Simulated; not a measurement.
# One shape, several levels: GeH3F (fluorogermane)

Aim: a comparison of 6 runs (UHF/STO-3G, CAM-B3LYP/STO-3G, HSE06/STO-3G, UB3LYP/STO-3G, wB97X/STO-3G, CCSD(T)/STO-3G) of GeH3F (fluorogermane). 

The calculation is run with an electronic-structure code.

59 further runs of the same task are left out: 11 that didn't finish, 48 set aside as unsound or not needed.

**What is known from experiment.**

Vibrational spectroscopy of the gas gives all six fundamentals of this C₃ᵥ molecule, here as compiled values. The Ge–H stretches lie at 2120.6 cm⁻¹ (ν₁, a₁) and 2131.8 cm⁻¹ (ν₄, e) [1]. The GeH₃ deformations follow at 859.0 cm⁻¹ (ν₂, a₁) and 874.2 cm⁻¹ (ν₅, e), the Ge–F stretch at 689.1 cm⁻¹ (ν₃, a₁) and the GeH₃ rock at 642.5 cm⁻¹ (ν₆, e) [1]. These are observed fundamentals, so they include anharmonicity. It matters most for the Ge–H stretches, where harmonic wavenumbers lie higher by very roughly 70 cm⁻¹.

Microwave and infrared spectroscopy together give a Ge–F bond length of 1.732 Å in the gas, also a compiled value [2]. Zero-point motion generally makes a bond length derived from rotational constants slightly longer than the equilibrium one, here by perhaps a few thousandths of an ångström.

Photoelectron spectroscopy of the gas gives a compiled vertical ionisation energy of 12.3 eV for the 2e orbital [3]. The label counts valence orbitals only, since an all-electron numbering would also include e orbitals of the germanium core. The matching calculated quantity is the energy difference between cation and neutral molecule, both at the neutral geometry; an adiabatic value would also include the relaxation of the cation.

Sources

[1] a printed reference work, on vibrational frequencies of small polyatomic molecules
[2] a printed reference work, on gas-phase molecular structures, bond lengths and angles
[3] a printed reference work, on photoelectron ionization energies of small inorganic molecules

This is context; the session makes no direct comparison.

## Step 1: The system as given

GeH3F: 5 atoms, total charge 0, spin state singlet. SMILES: `[F][GeH3]`. The H3–Ge2 distance was set to 2.300 Å, away from the relaxed value. At this shape a bond of the SMILES string is far longer than usual.

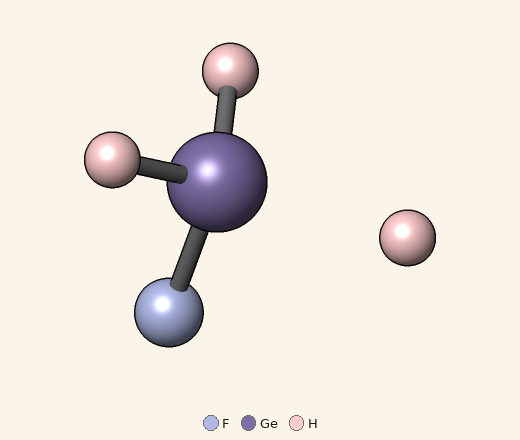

Viewed from a chosen angle; fluorine light blue, germanium purple, hydrogen pink.

## Step 2: The energy at UHF/STO-3G (run 1)

job.yaml

```yaml
crystal:
  periodic: [false, false, false]
  atoms:
    - {symbol: F, position_ang: [-1.677908, 0.709503, 0.796495]}
    - {symbol: Ge, position_ang: [-0.563208, 0.193603, -0.438505]}
    - {symbol: H, position_ang: [1.331000, -0.512000, 0.658600]}
    - {symbol: H, position_ang: [-1.259208, -0.942797, -1.196905]}
    - {symbol: H, position_ang: [-0.306308, 1.418803, -1.323805]}
basis:
  gaussian:
    orbitals: STO-3G
magnetization:
  spin_polarized: true
hamiltonian:
  xc: hf
accuracy: high
```

Run with:

```
$ dft run job.yaml --threads 1 --pin off --max-ram 2610MiB --events-out events.jsonl --progress --plain --runs-dir runs
```

Output:

```text
Warning: RAYON_NUM_THREADS=1 ignored (pool sized by the plan → 1); use --threads N
Functional definition: HF
  name "HF"
  exchange = exact_x
  correlation = 0
384 factors; integrals over basis functions are off by at most 4.3e-9 eV
mean field evaluation 1: about -58540.4328 eV, gradient 1.2e1 eV
mean field evaluation 2: about -58540.4574 eV, gradient 1.2e1 eV
mean field evaluation 4: about -58542.3409 eV, gradient 9.7e-1 eV
mean field evaluation 8: about -58542.3557 eV, gradient 6.4e-6 eV
mean field evaluation 16: about -58542.3557 eV, gradient 8.4e-5 eV
mean field evaluation 32: about -58542.8293 eV, gradient 7.0e-4 eV
mean field -58542.82933272 eV, -2151.4092962225 hartree, gradient 1.7e-8 eV, S^2 0.538124; 3 other end points of the search recorded, 0 dependent functions left out
reference -58542.82933272 eV, -2151.4092962225 hartree; 22, 22 occupied and 4, 4 virtual orbitals, 384 factors
Total energy: -58542.82933272 eV, -2151.4092962225 hartree
```

It took 0.4 s on 1 thread of Arm Neoverse V1, shared host.

## Step 3: The energy at CAM-B3LYP/STO-3G (run 2)

input.yaml

```yaml
crystal:
  periodic: [false, false, false]
  atoms:
    - {symbol: F, position_ang: [-1.677908, 0.709503, 0.796495]}
    - {symbol: Ge, position_ang: [-0.563208, 0.193603, -0.438505]}
    - {symbol: H, position_ang: [1.331000, -0.512000, 0.658600]}
    - {symbol: H, position_ang: [-1.259208, -0.942797, -1.196905]}
    - {symbol: H, position_ang: [-0.306308, 1.418803, -1.323805]}
basis:
  gaussian: {orbitals: STO-3G}
hamiltonian: {xc: {name: CAM-B3LYP}}
accuracy: high
```

Run with:

```
$ dft run input.yaml --threads 1 --pin off --max-ram 2610MiB --events-out events.jsonl --progress --plain --runs-dir runs
```

Output:

```text
Warning: RAYON_NUM_THREADS=1 ignored (pool sized by the plan → 1); use --threads N
Functional definition: CAM-B3LYP
  name "CAM-B3LYP"
  parameter alpha = 0.19
  parameter beta = 0.46
  parameter omega = 0.33/bohr
  parameter ac = 0.81
  exchange = (1 - alpha - beta)*b88_x + beta*b88_x_sr(omega) + alpha*exact_x + beta*exact_x_lr(omega)
  correlation = (1 - ac)*vwn5_c + ac*lyp_c
384 factors; integrals over basis functions are off by at most 4.3e-9 eV
136 factors; integrals over basis functions are off by at most 6.5e-10 eV
mean field evaluation 1: about -58587.1858 eV, gradient 2.1e1 eV
mean field evaluation 2: about -58587.9671 eV, gradient 1.9e1 eV
mean field evaluation 4: about -58589.4385 eV, gradient 6.4e-1 eV
mean field evaluation 8: about -58589.3966 eV, gradient 9.0e-3 eV
mean field evaluation 16: about -58589.3966 eV, gradient 3.5e-7 eV
mean field -58589.39661722 eV, -2153.1206123635 hartree, gradient 7.5e-8 eV, S^2 0.000000; 0 other end points of the search recorded, 0 dependent functions left out
reference -58589.39662931 eV, -2153.1206128077 hartree; 22, 22 occupied and 4, 4 virtual orbitals, 384 factors
Total energy: -58589.39662931 eV, -2153.1206128077 hartree
```

It took 1.6 s on 1 thread of Arm Neoverse V1, shared host; peak memory 0.097 GiB.

Run 3 isn't shown in full; the table further down has it.

## Step 4: A single-point energy at UB3LYP/STO-3G (run 4)

in.yaml

```yaml
crystal:
  periodic: [false, false, false]
  atoms:
    - {symbol: F, position_ang: [-1.677908, 0.709503, 0.796495]}
    - {symbol: Ge, position_ang: [-0.563208, 0.193603, -0.438505]}
    - {symbol: H, position_ang: [1.331000, -0.512000, 0.658600]}
    - {symbol: H, position_ang: [-1.259208, -0.942797, -1.196905]}
    - {symbol: H, position_ang: [-0.306308, 1.418803, -1.323805]}
basis:
  gaussian:
    orbitals: STO-3G
hamiltonian:
  xc: {name: B3LYP}
accuracy: high
magnetization:
  spin_polarized: true
  initial_magnetization: 0
```

Run with:

```
$ dft run in.yaml --threads 1 --pin off --max-ram 2610MiB --events-out events.jsonl --progress --plain --runs-dir runs
```

Output:

```text
Warning: RAYON_NUM_THREADS=1 ignored (pool sized by the plan → 1); use --threads N
Functional definition: B3LYP
  name "B3LYP"
  parameter a0 = 0.2
  parameter ax = 0.72
[... 1 set-up line as earlier in the session ...]
  exchange = (1 - a0 - ax)*slater_x + ax*b88_x + a0*exact_x
  correlation = (1 - ac)*vwn_rpa_c + ac*lyp_c
384 factors; integrals over basis functions are off by at most 4.3e-9 eV
mean field evaluation 1: about -58571.1988 eV, gradient 5.5e1 eV
mean field evaluation 2: about -58573.3157 eV, gradient 3.4e1 eV
mean field evaluation 4: about -58588.9626 eV, gradient 3.3e0 eV
mean field evaluation 8: about -58589.0694 eV, gradient 8.7e-2 eV
mean field evaluation 16: about -58589.0695 eV, gradient 7.9e-7 eV
mean field -58589.06953895 eV, -2153.1085924587 hartree, gradient 1.9e-8 eV, S^2 0.000000; 1 other end points of the search recorded, 0 dependent functions left out
reference -58589.06956378 eV, -2153.1085933714 hartree; 22, 22 occupied and 4, 4 virtual orbitals, 384 factors
Total energy: -58589.06956378 eV, -2153.1085933714 hartree
```

Run time: 2.5 s. Hardware: 1 thread of Arm Neoverse V1, shared host; peak memory 0.13 GiB.

Run 5 isn't shown in full; the table further down has it.

## Step 5: The energy at CCSD(T)/STO-3G (run 6)

run.yaml

```yaml
basis:
  gaussian:
    orbitals: STO-3G
crystal:
  periodic: [false, false, false]
  atoms:
    - symbol: F
      position_ang: [-1.677908, 0.709503, 0.796495]
    - symbol: Ge
      position_ang: [-0.563208, 0.193603, -0.438505]
    - symbol: H
      position_ang: [1.331000, -0.512000, 0.658600]
    - symbol: H
      position_ang: [-1.259208, -0.942797, -1.196905]
    - symbol: H
      position_ang: [-0.306308, 1.418803, -1.323805]
correlation:
  method: ccsd_t
  frozen_orbitals: {F: 1, Ge: 9, H: 0}
accuracy: high
scf:
  omitted_lower_state_checks: [cluster_reference, increment]
```

Run with:

```
$ dft run run.yaml --threads 1 --pin off --max-ram 2610MiB --events-out events.jsonl --progress --plain --runs-dir runs
```

Output, shortened:

```text
Warning: RAYON_NUM_THREADS=1 ignored (pool sized by the plan → 1); use --threads N
[... 2 set-up lines as earlier in the session ...]
[...]
384 factors; integrals over basis functions are off by at most 4.3e-9 eV
[...]
mean field -58542.35574883 eV, -2151.3918923355 hartree, gradient 1.8e-8 eV, S^2 0.000000; 0 other end points of the search recorded, 0 dependent functions left out; unrestricted orbitals would lower it
10 core orbitals not correlated: weight in the atoms' cores, before any rotation towards them, 1.000 or more for the frozen orbitals, at most 0.000 for the correlated occupied ones
reference -58542.35574883 eV, -2151.3918923355 hartree; 12, 12 occupied and 4, 4 virtual orbitals, 384 factors
second order -2.09159201 eV of doubles, -0.00000000 eV of singles
cycle   1  -2.72106011 eV  change   -6.3e-1 eV  update   1.0e-1
[...]
cycle  21  -3.21002436 eV  change    1.9e-9 eV  update   2.6e-9
perturbative correction -0.10066313 eV, -0.0036993018 hartree
Total energy: -58545.66643632 eV, -2151.5135578567 hartree
Checks for a lower state left out: cluster_reference, increment
```

Run time: 0.26 s. Hardware: 1 thread of Arm Neoverse V1, shared host.

## Step 6: All runs side by side

```
run             level  frozen core orbitals   energy (Eh)  wall time
  1        UHF/STO-3G                     –  -2151.409296      0.4 s
  2  CAM-B3LYP/STO-3G                     –  -2153.120613      1.6 s
  3      HSE06/STO-3G                     –  -2152.815770      1.5 s
  4     UB3LYP/STO-3G                     –  -2153.108593      2.5 s
  5      wB97X/STO-3G                     –  -2153.153292        6 s
  6    CCSD(T)/STO-3G                    10  -2151.513558     0.26 s
```

## Step 7: What came out

| quantity | value |
| --- | --- |
| run 6: total energy | -2151.51356 Eh |
| run 6: correlation energy (10 core orbitals frozen) | -121.7 mEh |
| run 6: (T) correction | -3.70 mEh |
| run 6: T1 diagnostic | 0.009 |

Totals of different functionals can't be ranked against each other. In run 6 the log says that unrestricted orbitals would lower the reference, so the values rest on an unstable closed-shell determinant (other closed-shell runs at this shape may share the fault). In runs 1, 2, 3, 4, 5, 6 the basis is minimal, so the values are rough. Spin contamination of the reference: run 1 ⟨S²⟩ = 0.54. All runs together took 12 s, the longest 6 s.
